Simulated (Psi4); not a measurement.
# CH3Br (bromomethane) at 6 levels

We compute a comparison of 6 runs (HF/STO-3G, PBE/STO-3G, UB3PW91/STO-3G, r2SCAN/pcseg-0, B3LYP/6-31G*, PBE0/def2-SVP) of CH3Br (bromomethane). 

Program for the calculation: Psi4 1.11.

3 further runs of the same task are left out: 3 set aside as unsound or not needed.

**Experimental background.**

Bromomethane is a symmetric top of C₃ᵥ symmetry, in which a polar single bond along the threefold axis joins a methyl group to bromine. The values below are compiled ones from reference works, and serve as a guide rather than as a fine test of a calculation.

The length of the C–Br bond is given as 1.939 Å from spectroscopy [6], as 1.936 Å in an older literature value [7] and as 193 pm [5]. The rotational constant B, perpendicular to the axis, is 9568.19 MHz [12]; the ground-state B₀ of 0.319160 cm⁻¹ [1] is the same result in other units. Its size fits the isotopologue with ⁷⁹Br, whose mass is the one to use in a comparison.

The polarity of the bond shows in the gas-phase dipole moment, listed as 1.82 D [2], 1.822 D [3] and 1.81 D [4]. The mean polarisability is 5.51 × 10⁻²⁴ cm³, an older value [17].

Infrared spectroscopy of the gas gives all six fundamentals. The C–Br stretch ν₃ lies at 611 cm⁻¹, the methyl rock ν₆ at 953.8 cm⁻¹, and the symmetric and degenerate methyl deformations ν₂ and ν₅ at 1305.1 and 1443.1 cm⁻¹ [1]. The symmetric and degenerate C–H stretches, ν₁ and ν₄, are at 2972 and 3056.3 cm⁻¹ [1]. These are observed, anharmonic frequencies: harmonic ones would be higher, by roughly 4 % for the C–H stretches and by only 1 or 2 % for the C–Br stretch.

Breaking the C–Br bond to give CH₃ and Br takes 294 kJ/mol [5]. A static well depth computed without spin-orbit coupling should be larger, for two reasons. The molecule loses roughly 17 kJ/mol of zero-point energy on dissociation, and spin-orbit coupling lowers the free bromine atom by roughly 15 kJ/mol.

The standard enthalpy of formation of the gas is −35.5 kJ/mol in one reference work [10] and −35.4 kJ/mol in another [11]. An older compilation has −8.4 kcal/mol at 298 K, or about −35 kJ/mol, and −4.72 kcal/mol at 0 K [9]. The two temperatures thus differ by 3.7 kcal/mol, and a computed value has to be matched to the right one. By convention the standard state of bromine at 298 K is the liquid, not gaseous Br₂.

The lone pairs on bromine govern the remaining energies. The first ionisation potential is 10.54 eV, a literature value quoted in a reference work [16], and the proton affinity is 664.2 kJ/mol [8]. In the ultraviolet, the A–X absorption is a continuum with its maximum at 49000 cm⁻¹ [1]; this is the top of a broad band, not an adiabatic excitation energy.

Methyl proton shifts of 2.69 ppm [13], 2.7 ppm [14] and, relative to tetramethylsilane, 2.68 ppm [15] are also tabulated. They are probably solution values, and so are doubtful as data for the free molecule.

Sources

[1] a printed reference work, on electronic states and constants of methyl halide molecules
[2] a printed reference work, on dipole moments of bonds and organic groups
[3] a printed reference work, on permittivity and dipole moments of gases
[4] a printed reference work, on selected electric dipole moments of small molecules
[5] a printed reference work, on naming, properties and preparation of alkyl halides
[6] a printed reference work, on bond lengths and angles of small carbon compounds
[7] a printed reference work, on hydrolysis kinetics and structure of acyl halides
[8] a printed reference work, on gas-phase proton affinities of small molecules
[9] a printed reference work, on thermochemical properties of small carbon compounds
[10] a printed reference work, on standard thermodynamic properties of carbon compounds
[11] a printed reference work, on standard thermodynamic properties of chemical substances
[12] a printed reference work, on rotational energy levels of symmetric rotor molecules
[13] a printed reference work, on organic acidities, proton shifts and infrared bands
[14] a printed reference work, on proton NMR shifts, units and azeotrope tables
[15] a printed reference work, on proton NMR chemical shifts and substituent effects
[16] a printed reference work, on ion-molecule reactions of neopentane with additives
[17] a printed reference work, on dielectric and polar properties of organic molecules

The runs below aren't set against these values.

## (1) The molecule

CH3Br: 5 atoms, total charge 0, spin state singlet. SMILES: `CBr`. Geometry: relaxed at PBE0-D4/def2-TZVP.

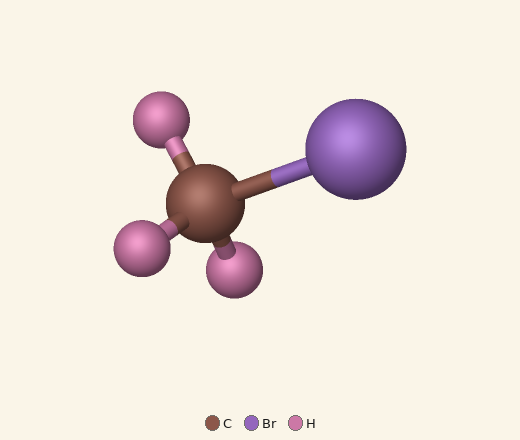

The structure, seen from a chosen angle (carbon brown, bromine purple, hydrogen pink).

## (2) Energy and forces at HF/STO-3G (run 1)

File ch3br.xyz:

```xyz
5
CH3Br
C     -0.106300     0.123600     0.088400
Br     1.001100    -1.164400    -0.833200
H      0.516500     0.973700     0.351300
H     -0.506300    -0.354100     0.978000
H     -0.905000     0.421200    -0.584500
```

File ch3br.py:

```python
import psi4

psi4.set_memory(1600000000)
psi4.set_num_threads(1)
psi4.core.set_output_file('psi4.out', False)

with open('ch3br.xyz') as f:
    atoms = ''.join(f.readlines()[2:])
mol = psi4.geometry('0 1\n' + atoms + 'symmetry c1\nno_reorient\nno_com')

options = {'basis': 'STO-3G', 'reference': 'rhf', 'puream': True, 'e_convergence': 1e-09, 'd_convergence': 1e-08, 'scf_type': 'pk'}
psi4.set_options(options)

result, w = psi4.gradient("hf", return_wfn=True)
print('gradient / Eh bohr^-1')
print(result.np.round(6))
print(f'energy = {w.energy():.10f} Eh')
```

On the command line:

```
$ python ch3br.py
```

psi4.out:

```text
[...]
  Running in c1 symmetry.
[...]
  Nuclear repulsion =   89.459743213779106
[...]
  Multiplicity = 1
[...]
  Nalpha       = 22
  Nbeta        = 22
[...]
    Number of basis functions: 26
[...]
   @RHF iter   1: -2583.74580177650341   -2.33070e+00   1.03572e-02 ADIIS/DIIS
[...]
   @RHF iter   8: -2583.81283054864616   -2.27374e-12   1.44500e-09 DIIS
[...]
    Orbital Energies [Eh]
    ---------------------
    Doubly Occupied:
       1A   -484.458172     2A    -63.184850     3A    -57.734971
       4A    -57.732610     5A    -57.732610     6A    -11.087851
       7A     -9.131809     8A     -6.883451     9A     -6.870677
      10A     -6.870677    11A     -2.240350    12A     -2.235651
      13A     -2.235651    14A     -2.222633    15A     -2.222633
      16A     -0.980718    17A     -0.789892    18A     -0.573432
      19A     -0.573391    20A     -0.425238    21A     -0.306871
      22A     -0.306868
[...]
  @RHF Final Energy: -2583.81283054864616
   => Energetics <=
    Nuclear Repulsion Energy =             89.4597432137791060
    One-Electron Energy =               -3792.9431302106695512
    Two-Electron Energy =                1119.6705564482444970
    Total Energy =                      -2583.8128305486461613
[...]
 Multipole Moments:
 ------------------------------------------------------------------------------------
     Multipole            Electronic (a.u.)      Nuclear  (a.u.)        Total (a.u.)
 ------------------------------------------------------------------------------------
 L = 1.  Multiply by 2.5417464519 to convert [e a0] to [Debye]
 Dipole X            :        -63.6954151           63.3169746           -0.3784405
 Dipole Y            :         74.0858140          -73.6456507            0.4401633
 Dipole Z            :         53.0133734          -52.6984145            0.3149589
 Magnitude           :                                                    0.6604242
[...]
  -Total Gradient:
     Atom            X                  Y                   Z
    ------   -----------------  -----------------  -----------------
       1       -0.014786788908     0.017071342990     0.012109989244
       2        0.005943880202    -0.006908547836    -0.004938710451
       3        0.004305122952    -0.002304903905    -0.002238868925
       4        0.002559884890    -0.004565448805    -0.001193226075
       5        0.001977900588    -0.003292442329    -0.003739183636
[...]
```

The script printed:

```text
gradient / Eh bohr^-1
[[-0.014787  0.017071  0.01211 ]
 [ 0.005944 -0.006909 -0.004939]
 [ 0.004305 -0.002305 -0.002239]
 [ 0.00256  -0.004565 -0.001193]
 [ 0.001978 -0.003292 -0.003739]]
energy = -2583.8128305486 Eh
```

It took 2 s on 1 thread of AMD EPYC 7B13 (Zen 3), shared host; peak memory 0.19 GiB.

## (3) Energy and forces at PBE/STO-3G (run 2)

File input.dat:

```
memory 1600 MB

molecule m {
  C
  Br 1 1.932518
  H 1 1.086124 2 107.96889
  H 1 1.086087 3 110.92702 2 118.1162
  H 1 1.085947 4 110.92842 3 -123.76017
  units angstrom
  symmetry c1
}

set basis STO-3G
set puream true
set e_convergence 1e-09
set d_convergence 1e-08
set scf_type pk
set dft_radial_points 99
set dft_spherical_points 590

result, w = gradient("pbe", return_wfn=True)
oeprop(w, "WIBERG_LOWDIN_INDICES", "LOWDIN_CHARGES", "MAYER_INDICES")
print_variables()
```

On the command line:

```
$ psi4 input.dat output.dat -n 1
```

output.dat:

```text
[...]
  Running in c1 symmetry.
[...]
  Nuclear repulsion =   89.459743713865976
[...]
  Multiplicity = 1
[...]
  Nalpha       = 22
  Nbeta        = 22
[...]
    Number of basis functions: 26
[...]
   @RKS iter   1: -2584.89250684805847   -1.47748e+00   8.97336e-03 ADIIS/DIIS
[...]
   @RKS iter   8: -2584.93724127014821    4.54747e-13   3.88764e-10 DIIS
[...]
    Orbital Energies [Eh]
    ---------------------
    Doubly Occupied:
       1A   -475.411986     2A    -59.631683     3A    -54.954683
       4A    -54.948561     5A    -54.948561     6A     -9.749212
       7A     -7.630927     8A     -5.652999     9A     -5.629224
      10A     -5.629224    11A     -1.438626    12A     -1.432061
      13A     -1.432061    14A     -1.416790    15A     -1.416789
      16A     -0.659717    17A     -0.512519    18A     -0.357788
      19A     -0.357758    20A     -0.274885    21A     -0.130765
      22A     -0.130763
[...]
  @RKS Final Energy: -2584.93724127014821
   => Energetics <=
    Nuclear Repulsion Energy =             89.4597437138659757
    One-Electron Energy =               -3792.7479503017475508
    Two-Electron Energy =                1216.3557869928708897
    DFT Exchange-Correlation Energy =     -98.0048216751375776
    Empirical Dispersion Energy =           0.0000000000000000
    VV10 Nonlocal Energy =                  0.0000000000000000
    Total Energy =                      -2584.9372412701482062
[...]
 Multipole Moments:
 ------------------------------------------------------------------------------------
     Multipole            Electronic (a.u.)      Nuclear  (a.u.)        Total (a.u.)
 ------------------------------------------------------------------------------------
 L = 1.  Multiply by 2.5417464519 to convert [e a0] to [Debye]
 Dipole X            :          0.0001942           -0.0002055           -0.0000113
 Dipole Y            :         -0.0001368            0.0001408            0.0000040
 Dipole Z            :          7.6151434           -8.1730850           -0.5579416
 Magnitude           :                                                    0.5579416
[...]
  -Total Gradient:
     Atom            X                  Y                   Z
    ------   -----------------  -----------------  -----------------
       1        0.000103996751    -0.000087359424    -0.023811946803
       2       -0.000004188385     0.000003140840    -0.005189954364
       3       -0.000001816484    -0.013043764801     0.009652837514
       4        0.011323916132     0.006535853791     0.009660412910
       5       -0.011421877619     0.006592133293     0.009691649058
[...]
```

It took 5.4 s on 1 thread of AMD EPYC 7B13 (Zen 3), shared host; peak memory 0.35 GiB.

Runs 3 to 5 aren't shown in full; the table further down has their settings and results.

## (4) Energy and gradient at PBE0/def2-SVP (run 6)

File input.in:

```
memory 1600 mb

molecule {
  C     -0.106300     0.123600     0.088400
  Br     1.001100    -1.164400    -0.833200
  H      0.516500     0.973700     0.351300
  H     -0.506300    -0.354100     0.978000
  H     -0.905000     0.421200    -0.584500
  symmetry c1
}

set globals {
  basis def2-SVP
  reference rks
  puream true
  e_convergence 1e-09
  d_convergence 1e-08
  scf_type pk
  dft_radial_points 99
  dft_spherical_points 590
}

e, wfn = gradient("pbe0", return_wfn=True)
oeprop(wfn, "MAYER_INDICES", "MULLIKEN_CHARGES", "WIBERG_LOWDIN_INDICES", title="PBE0")
```

On the command line:

```
$ psi4 -n 1 input.in input.out
```

input.out:

```text
[...]
  Running in c1 symmetry.
[...]
  Nuclear repulsion =   89.459743213779106
[...]
  Multiplicity = 1
[...]
  Nalpha       = 22
  Nbeta        = 22
[...]
    Number of basis functions: 61
[...]
   @RKS iter   1: -2613.04806778234433   -1.43366e+00   2.19697e-02 ADIIS/DIIS
[...]
   @RKS iter  10: -2613.37316938325921   -1.36424e-12   2.58742e-09 DIIS
[...]
    Orbital Energies [Eh]
    ---------------------
    Doubly Occupied:
       1A   -483.180550     2A    -62.614524     3A    -56.404528
       4A    -56.400812     5A    -56.400812     6A    -10.285314
       7A     -8.760663     8A     -6.575784     9A     -6.562333
      10A     -6.562333    11A     -2.661197    12A     -2.657335
      13A     -2.657335    14A     -2.646542    15A     -2.646542
      16A     -0.825222    17A     -0.682841    18A     -0.458771
      19A     -0.458745    20A     -0.400609    21A     -0.285448
      22A     -0.285445
[...]
  @RKS Final Energy: -2613.37316938325921
   => Energetics <=
    Nuclear Repulsion Energy =             89.4597432137791060
    One-Electron Energy =               -3813.4034125122989280
    Two-Electron Energy =                1184.1409669291301725
    DFT Exchange-Correlation Energy =     -73.5704670138694610
    Empirical Dispersion Energy =           0.0000000000000000
    VV10 Nonlocal Energy =                  0.0000000000000000
    Total Energy =                      -2613.3731693832592100
[...]
 Multipole Moments:
 ------------------------------------------------------------------------------------
     Multipole            Electronic (a.u.)      Nuclear  (a.u.)        Total (a.u.)
 ------------------------------------------------------------------------------------
 L = 1.  Multiply by 2.5417464519 to convert [e a0] to [Debye]
 Dipole X            :          4.2697825           -4.6833051           -0.4135227
 Dipole Y            :         -4.9662910            5.4472597            0.4809686
 Dipole Z            :         -3.5536988            3.8978624            0.3441635
 Magnitude           :                                                    0.7216511
[...]
  -Total Gradient:
     Atom            X                  Y                   Z
    ------   -----------------  -----------------  -----------------
       1       -0.004687999682     0.005354436539     0.003751484066
       2       -0.000035441691     0.000044640972     0.000035165067
       3       -0.003153895321    -0.005405684789    -0.001875954711
       4        0.002748573441     0.002260727580    -0.005511101095
       5        0.005127304731    -0.002252395032     0.003601553687
[...]
  Mulliken Charges: (a.u.)
   Center  Symbol    Alpha    Beta     Spin     Total
       1     C     3.06580  3.06580  0.00000 -0.13160
       2    BR    17.58332 17.58332  0.00000 -0.16664
       3     H     0.45029  0.45029  0.00000  0.09943
       4     H     0.45029  0.45029  0.00000  0.09942
       5     H     0.45030  0.45030  0.00000  0.09939
   Total alpha = 22.00000, Total beta = 22.00000, Total charge = -0.00000
  Mayer Bond Indices:
[...]
```

It took 9.3 s on 1 thread of AMD EPYC 7B13 (Zen 3), shared host; peak memory 0.65 GiB.

## (5) The series

```
run                                                    level         integration grid                 properties   energy (Eh)  dipole moment (D)  HOMO energy (eV)  LUMO energy (eV)  wall time
  1                                                HF/STO-3G                        –                          –  -2583.812831               1.68             -8.35              9.84        2 s
  2                                               PBE/STO-3G  99 radial × 590 angular    (wiberg, lowdin, mayer)  -2584.937241               1.42             -3.56              3.35      5.4 s
  3                         UB3PW91/STO-3G (density fitting)  75 radial × 302 angular                          –  -2585.462486               1.49             -4.86              4.29      4.8 s
  4  r2SCAN/pcseg-0 (Cholesky decomposition, C-PCM methanol)  75 radial × 302 angular              (dipole, esp)  -2610.799050               2.57             -6.97             -0.31      5.4 s
  5                       B3LYP/6-31G* (spherical functions)  99 radial × 590 angular                          –  -2613.785909               2.01             -7.56              0.08      8.4 s
  6                                            PBE0/def2-SVP  99 radial × 590 angular  (mayer, mulliken, wiberg)  -2613.373169               1.83             -7.77              0.40      9.3 s
```

## (6) Summary of results

```
                       quantity           value
            run 6: total energy  -2613.37317 Eh
           run 6: dipole moment          1.83 D
             run 6: HOMO energy        -7.77 eV
             run 6: LUMO energy         0.40 eV
           run 6: HOMO–LUMO gap         8.17 eV
run 6: largest force on an atom      0.414 eV/Å
```

What this shows: The dipole moment (its size) runs from 1.42 D (PBE/STO-3G) to 2.57 D (r2SCAN/pcseg-0). The two ends differ in method and basis and solvent. The HOMO–LUMO gap runs from 6.66 eV (r2SCAN/pcseg-0) to 18.19 eV (HF/STO-3G). Totals of different functionals can't be ranked against each other. In runs 1, 2, 3 the basis is minimal, so the values are rough. All runs together took 35 s, the longest 9.3 s.
